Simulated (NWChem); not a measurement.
# B3LYP/6-31G(d) (Cartesian functions) run of LiCl (SMILES [Li][Cl])

What is the energy change on altering one bond length of LiCl at B3LYP/6-31G* (Cartesian functions)? 

Program for the calculation: NWChem 7.3.0.

7 further runs of the same task are left out: 3 that didn't finish, 4 set aside as unsound or not needed. Runs told in other sessions of the task aren't counted.

**What is known from experiment.**

The values below are compiled in reference works and serve as a general check on a calculation, not as a fine test. They refer to the isolated molecule, not to the rock-salt crystal or to the dimer that is also present in the vapour.

The structure of the X ¹Σ⁺ ground state is known from molecular spectroscopy, with an equilibrium bond length r_e of 2.021 Å and a rotational constant B_e of 0.7065 cm⁻¹ [1]. A second compilation gives the equilibrium distance as 2.02 Å [6]. The rotational constant depends on the isotopic masses, and together with r_e it fits ⁷Li³⁵Cl.

The harmonic wavenumber ω_e of the same state is 643.3 cm⁻¹ [1]. A gas-phase Li–Cl stretch compiled from vibrational spectroscopy is put at 643 cm⁻¹ [8], which is the same number after rounding.

The electric dipole moment is listed as 7.09 D [6], 7.13 D [7] and 23.80 × 10⁻³⁰ C m [2], the last being equivalent to about 7.1 D. The two values in debye differ by 0.04 D.

For the bond energy, the compiled values are 469 kJ/mol, described as D_e for dissociation to neutral atoms [2], 464 kJ/mol [3] and 112 kcal/mol [4]. The two values in kJ/mol differ by 5 kJ/mol, and the third, once converted, lies close to the higher of them.

The first ionisation energy of the monomer is 9.57 eV [5].

One value is doubtful as labelled: a stretch of 641 cm⁻¹, described as the fundamental [2]. Anharmonicity places the fundamental of LiCl roughly 9 cm⁻¹ below ω_e, whereas this value is only about 2 cm⁻¹ below, so it is probably a harmonic constant.

Sources

[1] a printed reference work, on spectroscopic constants of diatomic molecules
[2] a printed reference work, on ionic bonding in gas-phase alkali halide molecules
[3] a printed reference work, on melting points, boiling points and bond dissociation energies
[4] a printed reference work, on polar covalence and bond energies of gaseous halides
[5] a printed reference work, on gas-phase ionization energies and ion thermochemistry of chlorine compounds
[6] a printed reference work, on thermodynamic properties and molecular dipole moments tables
[7] a printed reference work, on bond lengths and dipole moments of small molecules
[8] a printed reference work, on vibrational frequencies versus valence and coordination number

The runs below aren't set against these values.

**1. Starting point**

The species is LiCl (2 atoms), meant as a singlet with charge 0. SMILES: `[Li][Cl]`. Geometry: relaxed at PBE0-D4/def2-TZVP.

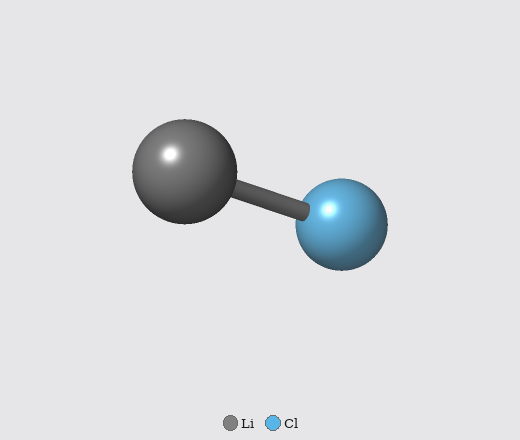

Viewed from a chosen angle; lithium grey, chlorine blue.

**2. Energy and forces at B3LYP/6-31G(d) (Cartesian functions)**

a.xyz reads:

```xyz
2

Li     0.857060    -0.306110     0.430800
Cl    -0.857060     0.306110    -0.430800
```

run.py reads:

```python
from ase.io import read
from ase.calculators.nwchem import NWChem

mol = read('a.xyz')

calc = NWChem(
    label='a',
    theory='dft',
    memory='2200 mb',
    basis='6-31G*',
    dft={'xc': 'b3lyp', 'mult': '1', 'grid': 'xfine', 'convergence': 'energy 1e-08', 'iterations': '100', 'mulliken': None},
)
mol.calc = calc

forces = mol.get_forces()
e = mol.get_potential_energy()
print(f"E = {e:.6f} eV")
print("forces (eV/A):")
for s, f in zip(mol.symbols, forces):
    print(f"{s:2s} {f[0]:10.5f} {f[1]:10.5f} {f[2]:10.5f}")
print("dipole (e A):", mol.get_dipole_moment().round(4))
```

The run is started by

```sh
$ export ASE_NWCHEM_COMMAND="nwchem PREFIX.nwi > PREFIX.nwo"
$ python run.py
```

Standard output:

```text
E = -12729.377650 eV
forces (eV/A):
Li    0.32314   -0.11539    0.16244
Cl   -0.32314    0.11539   -0.16244
dipole (e A): [ 1.2219 -0.4364  0.6142]
```

The calculator wrote a.nwi:

```
title "a"

permanent_dir a

scratch_dir a

start a

geometry units angstrom nocenter noautosym noautoz
  Li 8.5706000000000004e-01 -3.0610999999999999e-01 4.3080000000000002e-01
  Cl -8.5706000000000004e-01 3.0610999999999999e-01 -4.3080000000000002e-01
end

memory 2200 mb

basis noprint
   * library 6-31G*
end

dft
  xc b3lyp
  mult 1
  grid xfine
  convergence energy 1e-08
  iterations 100
  mulliken
end

task dft gradient
```

a.nwo, cut to the lines that bear on the results:

```text
[...]
      One electron energy =     -673.675504309079
[... 1 line left out ...]
    Exchange-Corr. energy =      -30.209677826522
[... 6 lines left out ...]
                       DFT Final Molecular Orbital Analysis
[... 297 lines left out ...]
          Convergence on density requested:  1.00D-05
[...]
  wavefunction    = closed shell
                         DFT ENERGY GRADIENTS
    atom               coordinates                        gradient
                 x          y          z           x          y          z
   1 Li      1.619609  -0.578464   0.814094   -0.006284   0.002244  -0.003159
   2 Cl     -1.619609   0.578464  -0.814094    0.006284  -0.002244   0.003159
[...]
```

Run time: 5.7 s. Hardware: 1 thread of Intel Xeon Platinum 8259CL at 2.50GHz (Skylake/Cascade Lake), shared host; peak memory 0.11 GiB.

**3. The distorted shape: a single-point energy at B3LYP/6-31G(d) (Cartesian functions)**

nw.nw reads:

```
start nw
title "ClLi"
memory total 2200 mb
charge 0
geometry units angstrom noautosym nocenter noautoz
   Li       2.228328      -0.795876       1.120066
   Cl      -0.857060       0.306110      -0.430800
end
basis
   Li library 6-31G*
   Cl library 6-31G*
end
dft
   xc b3lyp
   grid xfine
   convergence energy 1e-08
   iterations 100
   mulliken
end
task dft energy
```

The run is started by

```sh
$ nwchem nw.nw > nw.out
```

Standard output:

```text
[...]
          Wavefunction type:  closed shell.
          No. of atoms     :     2
          No. of electrons :    20
[...]
          Charge           :     0
          Spin multiplicity:     1
[...]
          AO basis - number of functions:    34
[...]
              XC Information
              --------------
                         B3LYP Method XC Potential
                     Hartree-Fock (Exact) Exchange  0.200
                        Slater Exchange Functional  0.800 local
                    Becke 1988 Exchange Functional  0.720 non-local
              Lee-Yang-Parr Correlation Functional  0.810
                  VWN I RPA Correlation Functional  0.190 local
[...]
 d= 0,ls=0.0,diis     1   -467.6617896518 -4.75D+02  7.53D-02  3.32D-01     0.9
[...]
 d= 0,ls=0.5,diis    64   -467.7098869774 -9.82D-09  2.69D-06  5.10D-08    30.0
         Total DFT energy =     -467.709886984850
      One electron energy =     -662.518313850793
           Coulomb energy =      217.497010777865
    Exchange-Corr. energy =      -30.133970433944
 Nuclear repulsion energy =        7.445386522022
[...]
      Total Density - Mulliken Population Analysis
     ---------------------------------------------
    Atom       Charge   Shell Charges
 -----------   ------   -------------------------------------------------------
    1 Li   3     2.32   2.00  0.16  0.07  0.08  0.04 -0.02
    2 Cl  17    17.68   2.00  1.99  5.97  1.45  3.51  0.62  2.19 -0.06
[...]
```

Run time: 31 s. Hardware: 1 thread of Intel Xeon Platinum 8259CL at 2.50GHz (Skylake/Cascade Lake), shared host; peak memory 0.11 GiB.

**4. What came out**

Level: B3LYP/6-31G* (Cartesian functions).

```
                                                           quantity          value
                                          first shape: total energy  -467.79600 Eh
                                         first shape: dipole moment         6.89 D
                                           first shape: HOMO energy       -6.82 eV
                                           first shape: LUMO energy       -1.62 eV
                                         first shape: HOMO–LUMO gap        5.21 eV
                              first shape: largest force on an atom     0.380 eV/Å
                                      distorted shape: total energy  -467.70989 Eh
                                     distorted shape: dipole moment        13.24 D
                                       distorted shape: HOMO energy       -4.94 eV
                                       distorted shape: LUMO energy       -3.21 eV
                                     distorted shape: HOMO–LUMO gap        1.73 eV
energy change with the Li1–Cl2 bond stretched from 2.014 to 3.625 Å       2.343 eV
```

With the Li1–Cl2 bond stretched from 2.014 to 3.625 Å the energy rises by 2.34 eV (226 kJ/mol). The first shape isn't relaxed at this level, so the change isn't measured from a minimum. The largest force (first shape) is 0.38 eV/Å: the shape isn't a stationary point for this species at this level.
